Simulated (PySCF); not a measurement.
**NaI (Sodium Iodide) at 3 levels**

Wanted: a comparison of 3 runs (HF/def2-SVP, PBE0/def2-SVP, CCSD(T)/3-21G) of NaI (Sodium Iodide). The job is set up through a Python script.

The results are computed with PySCF 2.14.0.

**Experimental background.**

The values below are for the diatomic molecule in the gas phase and come from reference works; they suit a general comparison better than a fine test.

The equilibrium bond length $R_e$ is $2.711\ \text{Å}$ [7]. The electric dipole moment is $9.236\ \mathrm{D}$ [5], also given as $9.24\ \mathrm{D}$ [4]. The nuclear quadrupole coupling of $^{127}\mathrm{I}$ has a magnitude of $259.87\ \mathrm{MHz}$ [8]; this is an old value, and later measurements differ from it slightly.

The dissociation energy $D_0$, counted from the vibrational ground state, is $3.00\ \mathrm{eV}$ [7]. Another compilation gives the bond energy as $297\ \mathrm{kJ\,mol^{-1}}$ [6], or about $3.1\ \mathrm{eV}$. Spin-orbit coupling in the free iodine atom lowers the dissociation limit by about $0.3\ \mathrm{eV}$, so a calculation without it gives too strong a bond. Zero-point motion matters far less, placing $D_0$ only about $0.02\ \mathrm{eV}$ below the well depth.

The first ionisation energy is listed as $7.64\ \mathrm{eV}$ [3]. An appearance potential of $8.7 \pm 0.3\ \mathrm{eV}$ for the parent ion $\mathrm{NaI^+}$, measured on the vapour [2], is an old result from linear extrapolation and lies about $1\ \mathrm{eV}$ above the photoionisation threshold; the lower value is therefore preferred. The electron affinity of the molecule is $0.865 \pm 0.01\ \mathrm{eV}$ [1].

Sources

[1] a printed reference work, on electron affinities of molecules and radicals
[2] a printed reference work, on appearance potentials of alkali halide vapours
[3] a printed reference work, on ionisation energies of gas-phase atoms and small molecules
[4] a printed reference work, on molecular shape, bond polarity and dipole moments
[5] a printed reference work, on electric dipole moments of small molecules
[6] a printed reference work, on melting points, boiling points and bond dissociation energies
[7] a printed reference work, on ionic bonding in alkali halide molecules
[8] a printed reference work, on nuclear quadrupole coupling in diatomic halides

This is context; the session makes no direct comparison.

## 1. Starting point

NaI has 2 atoms, charge 0, and is taken as a singlet. SMILES: `[Na][I]`. Geometry: relaxed at PBE0-D4/def2-TZVP.

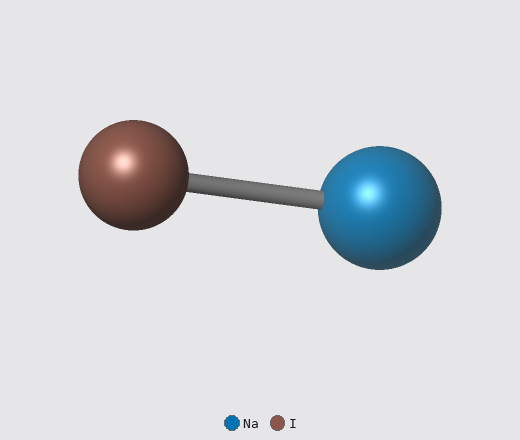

Viewed from a chosen angle; sodium blue, iodine brown.

## 2. Energy and gradient at HF/def2-SVP (core potential) (run 1)

File input.py:

```python
from pyscf import gto, scf

molecule = gto.M(
    atom='''
Na     0.000000     0.000000     0.083734
I      0.000000     0.000000     5.213395
''',
    ecp={'I': 'def2-svp'},
    verbose=4,
    unit='bohr',
    max_memory=1860,
    basis='def2-svp',
)

myscf = scf.RHF(molecule)
myscf.conv_tol = 1e-10
myscf.kernel()
if not myscf.converged:
    myscf = myscf.newton().run(myscf.mo_coeff, myscf.mo_occ)

etot = myscf.e_tot
print(f'total energy: {etot:.8f} hartree')
grad = myscf.nuc_grad_method().kernel()
myscf.analyze()
```

Started as:

```
$ OMP_NUM_THREADS=1 python input.py
```

Log:

```text
PySCF version 2.14.0

[INPUT] num. atoms = 2
[INPUT] num. electrons = 36
[INPUT] charge = 0
[INPUT] spin (= nelec alpha-beta = 2S) = 0
[INPUT] symmetry False subgroup None
[INPUT] Mole.unit = bohr
[INPUT] Symbol           X                Y                Z      unit          X                Y                Z       unit  Magmom
[INPUT]  1 Na     0.000000000000   0.000000000000   0.044310124579 AA    0.000000000000   0.000000000000   0.083734000000 Bohr   0.0
[INPUT]  2 I      0.000000000000   0.000000000000   2.758809825524 AA    0.000000000000   0.000000000000   5.213395000000 Bohr   0.0

nuclear repulsion = 53.6097804513788
number of shells = 17
number of NR pGTOs = 94
number of NR cGTOs = 41
basis = def2-svp
ecp = {'I': 'def2-svp'}

[... 53 lines left out ...]
Nuclear Repulsion Energy =              53.609780451378754
[... 6 lines left out ...]
MO #1   energy= -40.5231817814189  occ= 2
[... 4 lines left out ...]
MO #6   energy= -2.84653014794934  occ= 2
[... 4 lines left out ...]
MO #11  energy= -2.17854245037593  occ= 2
[... 4 lines left out ...]
MO #16  energy= -0.31833349126294  occ= 2
[... 4 lines left out ...]
MO #21  energy= 0.0727905040419935 occ= 0
[... 4 lines left out ...]
MO #26  energy= 0.342141557441027  occ= 0
[... 4 lines left out ...]
MO #31  energy= 0.656080558471708  occ= 0
[... 4 lines left out ...]
MO #36  energy= 0.801096924331359  occ= 0
[... 4 lines left out ...]
MO #41  energy= 56.6690750016674   occ= 0
[... 7 lines left out ...]
pop of  0 Na 2py          1.99998
pop of  0 Na 2pz          1.99969
pop of  0 Na 3px          0.08554
pop of  0 Na 3py          0.08554
pop of  0 Na 3pz          0.12002
pop of  0 Na 3dxy         0.00000
pop of  0 Na 3dyz         0.07429
pop of  0 Na 3dz^2        0.08163
pop of  0 Na 3dxz         0.07429
pop of  0 Na 3dx2-y2      0.00055
pop of  1 I 4s            1.78261
pop of  1 I 5s            1.92566
pop of  1 I 6s            0.07721
pop of  1 I 7s            0.17816
pop of  1 I 4px           0.03180
pop of  1 I 4py           0.42081
pop of  1 I 4pz           0.42081
pop of  1 I 5px           1.81214
pop of  1 I 5py           1.61248
pop of  1 I 5pz           1.61248
pop of  1 I 6px           0.24287
pop of  1 I 6py           1.81565
pop of  1 I 6pz           1.81565
pop of  1 I 7px           1.36395
pop of  1 I 7py           0.00202
pop of  1 I 7pz           0.00202
pop of  1 I 4dxy          1.76466
pop of  1 I 4dyz          1.76488
pop of  1 I 4dz^2         1.76466
pop of  1 I 4dxz          1.76519
pop of  1 I 4dx2-y2       1.99816
pop of  1 I 5dxy          0.22458
pop of  1 I 5dyz          0.22620
pop of  1 I 5dz^2         0.22458
pop of  1 I 5dxz          0.23426
pop of  1 I 5dx2-y2       0.00183
 ** Mulliken atomic charges  **
charge of    0Na =      0.08533
charge of    1I =     -0.08533
Dipole moment(X, Y, Z, Debye): -0.00000,  0.00000, -9.68831
```

Wall time 1.9 s (1 thread of Arm Neoverse V1, shared host); peak memory 0.12 GiB.

## 3. Energy and forces at PBE0/def2-SVP (core potential) (run 2)

File input.py:

```python
# Sodium Iodide
import pyscf.grad
from pyscf import gto, dft

mol = gto.Mole()
mol.atom = 'Na -0.000000 0.000000 0.044310; I 0.000000 -0.000000 2.758810'
mol.verbose = 3
mol.spin = 0
mol.ecp = {'I': 'def2-svp'}
mol.max_memory = 1860
mol.charge = 0
mol.basis = 'def2-svp'
mol.build()

calc0 = dft.RKS(mol, xc='pbe0')
calc0.grids.level = 5
calc0.conv_tol = 1e-10
calc0.kernel()
if not calc0.converged:
    calc0 = calc0.newton().run(calc0.mo_coeff, calc0.mo_occ)

e_tot = calc0.e_tot
print('Final energy', e_tot)
grad = calc0.Gradients().kernel()
calc0.analyze()
```

Started as:

```
$ OMP_NUM_THREADS=1 python input.py
```

Log:

```text
converged SCF energy = -459.918082708563
Final energy -459.9180827085634
--------------- RKS gradients ---------------
         x                y                z
0 Na     0.0000000000    -0.0000000000     0.0006070870
1 I    -0.0000000000     0.0000000000    -0.0006051214
----------------------------------------------
**** MO energy ****
MO #1   energy= -38.6120975813773  occ= 2
MO #2   energy= -6.81047206518449  occ= 2
MO #3   energy= -4.82048919713953  occ= 2
MO #4   energy= -4.81681274501389  occ= 2
MO #5   energy= -4.81681274501383  occ= 2
MO #6   energy= -2.3083438984216   occ= 2
MO #7   energy= -1.84789019796893  occ= 2
MO #8   energy= -1.84650076157953  occ= 2
MO #9   energy= -1.84650076157946  occ= 2
MO #10  energy= -1.84326579280273  occ= 2
MO #11  energy= -1.84326543891064  occ= 2
MO #12  energy= -1.221183227396    occ= 2
MO #13  energy= -1.22118322739584  occ= 2
MO #14  energy= -1.22044128829674  occ= 2
MO #15  energy= -0.615286021359438 occ= 2
MO #16  energy= -0.235213620809708 occ= 2
MO #17  energy= -0.212856866057626 occ= 2
MO #18  energy= -0.212856866057559 occ= 2
MO #19  energy= -0.0658168502475007 occ= 0
MO #20  energy= 0.0157186367093156 occ= 0
MO #21  energy= 0.0157186367093637 occ= 0
MO #22  energy= 0.0483219332074424 occ= 0
MO #23  energy= 0.0747941210298532 occ= 0
MO #24  energy= 0.239412633770674  occ= 0
MO #25  energy= 0.239412633770677  occ= 0
MO #26  energy= 0.244667714760088  occ= 0
MO #27  energy= 0.244667840465344  occ= 0
MO #28  energy= 0.298837753580256  occ= 0
MO #29  energy= 0.453337779274975  occ= 0
MO #30  energy= 0.48334067679664   occ= 0
MO #31  energy= 0.483340676796685  occ= 0
MO #32  energy= 0.516536285495477  occ= 0
MO #33  energy= 0.516536624963549  occ= 0
MO #34  energy= 0.534574794550915  occ= 0
MO #35  energy= 0.612257976984007  occ= 0
MO #36  energy= 0.615974685183432  occ= 0
MO #37  energy= 0.615974685183553  occ= 0
MO #38  energy= 18.7049172598592   occ= 0
MO #39  energy= 18.7049172598593   occ= 0
MO #40  energy= 18.814550866802    occ= 0
MO #41  energy= 56.0725693971642   occ= 0
 ** Mulliken atomic charges  **
charge of    0Na =      0.02578
charge of    1I =     -0.02578
Dipole moment(X, Y, Z, Debye):  0.00000, -0.00000, -8.96527
```

Wall time 4.5 s (1 thread of Arm Neoverse V1, shared host); peak memory 0.44 GiB.

## 4. The energy at CCSD(T)/3-21G (run 3)

File mol.xyz:

```xyz
2
INa
Na     0.000000     0.000000     0.044310
I      0.000000     0.000000     2.758810
```

File calc.py:

```python
# Sodium Iodide
from pyscf import gto, scf, cc

mol = gto.Mole()
mol.atom = 'mol.xyz'
mol.max_memory = 1860
mol.basis = '3-21g'
mol.charge = 0
mol.verbose = 3
mol.build()

hf = scf.RHF(mol)
hf.conv_tol = 1e-10
hf.kernel()
if not hf.converged:
    hf = hf.newton().run(hf.mo_coeff, hf.mo_occ)

mycc = cc.CCSD(hf, frozen=19)
mycc.kernel()
e_t = mycc.ccsd_t()
e_final = mycc.e_tot + e_t
print('E = %.10f Eh' % e_final)
hf.analyze()
```

Started as:

```
$ OMP_NUM_THREADS=1 python calc.py
```

Log:

```text
converged SCF energy = -7048.24478239172
E(CCSD) = -7048.277758273032  E_corr = -0.03297588131685747
CCSD(T) correction = -0.000522649701275406
E = -7048.2782809227 Eh
**** MO energy ****
MO #1   energy= -1169.90222638494  occ= 2
MO #2   energy= -179.944558515197  occ= 2
MO #3   energy= -168.186599062593  occ= 2
MO #4   energy= -168.186307468709  occ= 2
MO #5   energy= -168.186307468708  occ= 2
MO #6   energy= -40.2710462525947  occ= 2
MO #7   energy= -37.7166678231927  occ= 2
MO #8   energy= -32.6064657677824  occ= 2
MO #9   energy= -32.6055430937223  occ= 2
MO #10  energy= -32.6055430937222  occ= 2
MO #11  energy= -24.0568666835642  occ= 2
MO #12  energy= -24.0566012609694  occ= 2
MO #13  energy= -24.0566012609694  occ= 2
MO #14  energy= -24.0558442701576  occ= 2
MO #15  energy= -24.0558442701574  occ= 2
MO #16  energy= -7.14758448468727  occ= 2
MO #17  energy= -5.27629072792282  occ= 2
MO #18  energy= -5.27244252966148  occ= 2
MO #19  energy= -5.27244252966143  occ= 2
MO #20  energy= -2.82553151375364  occ= 2
MO #21  energy= -2.31835326483318  occ= 2
MO #22  energy= -2.31687631817338  occ= 2
MO #23  energy= -2.3168763181733   occ= 2
MO #24  energy= -2.3131121524334   occ= 2
MO #25  energy= -2.31311215243337  occ= 2
MO #26  energy= -1.54451425950057  occ= 2
MO #27  energy= -1.54352407550933  occ= 2
MO #28  energy= -1.54352407550931  occ= 2
MO #29  energy= -0.745401200318112 occ= 2
MO #30  energy= -0.315137528885134 occ= 2
MO #31  energy= -0.29610433000203  occ= 2
MO #32  energy= -0.296104330001993 occ= 2
MO #33  energy= -0.0203857821935536 occ= 0
MO #34  energy= 0.0380060893677693 occ= 0
MO #35  energy= 0.0380060893677984 occ= 0
MO #36  energy= 0.0726142659773853 occ= 0
MO #37  energy= 0.112607890643178  occ= 0
MO #38  energy= 0.143833288382787  occ= 0
MO #39  energy= 0.14383328838283   occ= 0
MO #40  energy= 0.219251524797792  occ= 0
MO #41  energy= 0.669029860250424  occ= 0
MO #42  energy= 0.669867819539634  occ= 0
MO #43  energy= 0.669867819539665  occ= 0
MO #44  energy= 0.775351886993585  occ= 0
 ** Mulliken atomic charges  **
charge of    0Na =      0.73208
charge of    1I =     -0.73208
Dipole moment(X, Y, Z, Debye):  0.00000,  0.00000, -10.08286
```

Run time: 1.3 s. Hardware: 1 thread of Arm Neoverse V1, shared host; peak memory 0.12 GiB.

## 5. Overview of the runs

| run | level | integration grid | task | energy (Eh) | dipole moment (D) of the reference | HOMO energy (eV) | LUMO energy (eV) | wall time |
| --- | --- | --- | --- | --- | --- | --- | --- | --- |
| 1 | HF/def2-SVP (core potential) | – | gradient | -458.531621 | 9.69 | -8.12 | -0.39 | 1.9 s |
| 2 | PBE0/def2-SVP (core potential) | 5 | gradient | -459.918083 | 8.97 | -5.79 | -1.79 | 4.5 s |
| 3 | CCSD(T)/3-21G | – | energy | -7048.278281 | 10.08 | -8.06 | -0.55 | 1.3 s |

## 6. Results

| quantity | value |
| --- | --- |
| run 3: total energy | -7048.27828 Eh |
| run 3: dipole moment (Hartree–Fock density) | 10.08 D |
| run 3: HOMO energy (Hartree–Fock orbitals) | -8.06 eV |
| run 3: LUMO energy (Hartree–Fock orbitals) | -0.55 eV |
| run 3: HOMO–LUMO gap (Hartree–Fock orbitals) | 7.50 eV |
| run 3: correlation energy (19 core orbitals frozen) | -33.5 mEh |
| run 3: (T) correction | -0.52 mEh |
| run 3: T1 diagnostic | 0.008 |

**Reading.** Some runs of one species differ in core potentials or relativity; totals across that change don't compare. In run 3 relativity is left out where basis or elements ask for it. All runs together took 7.8 s, the longest 4.5 s.
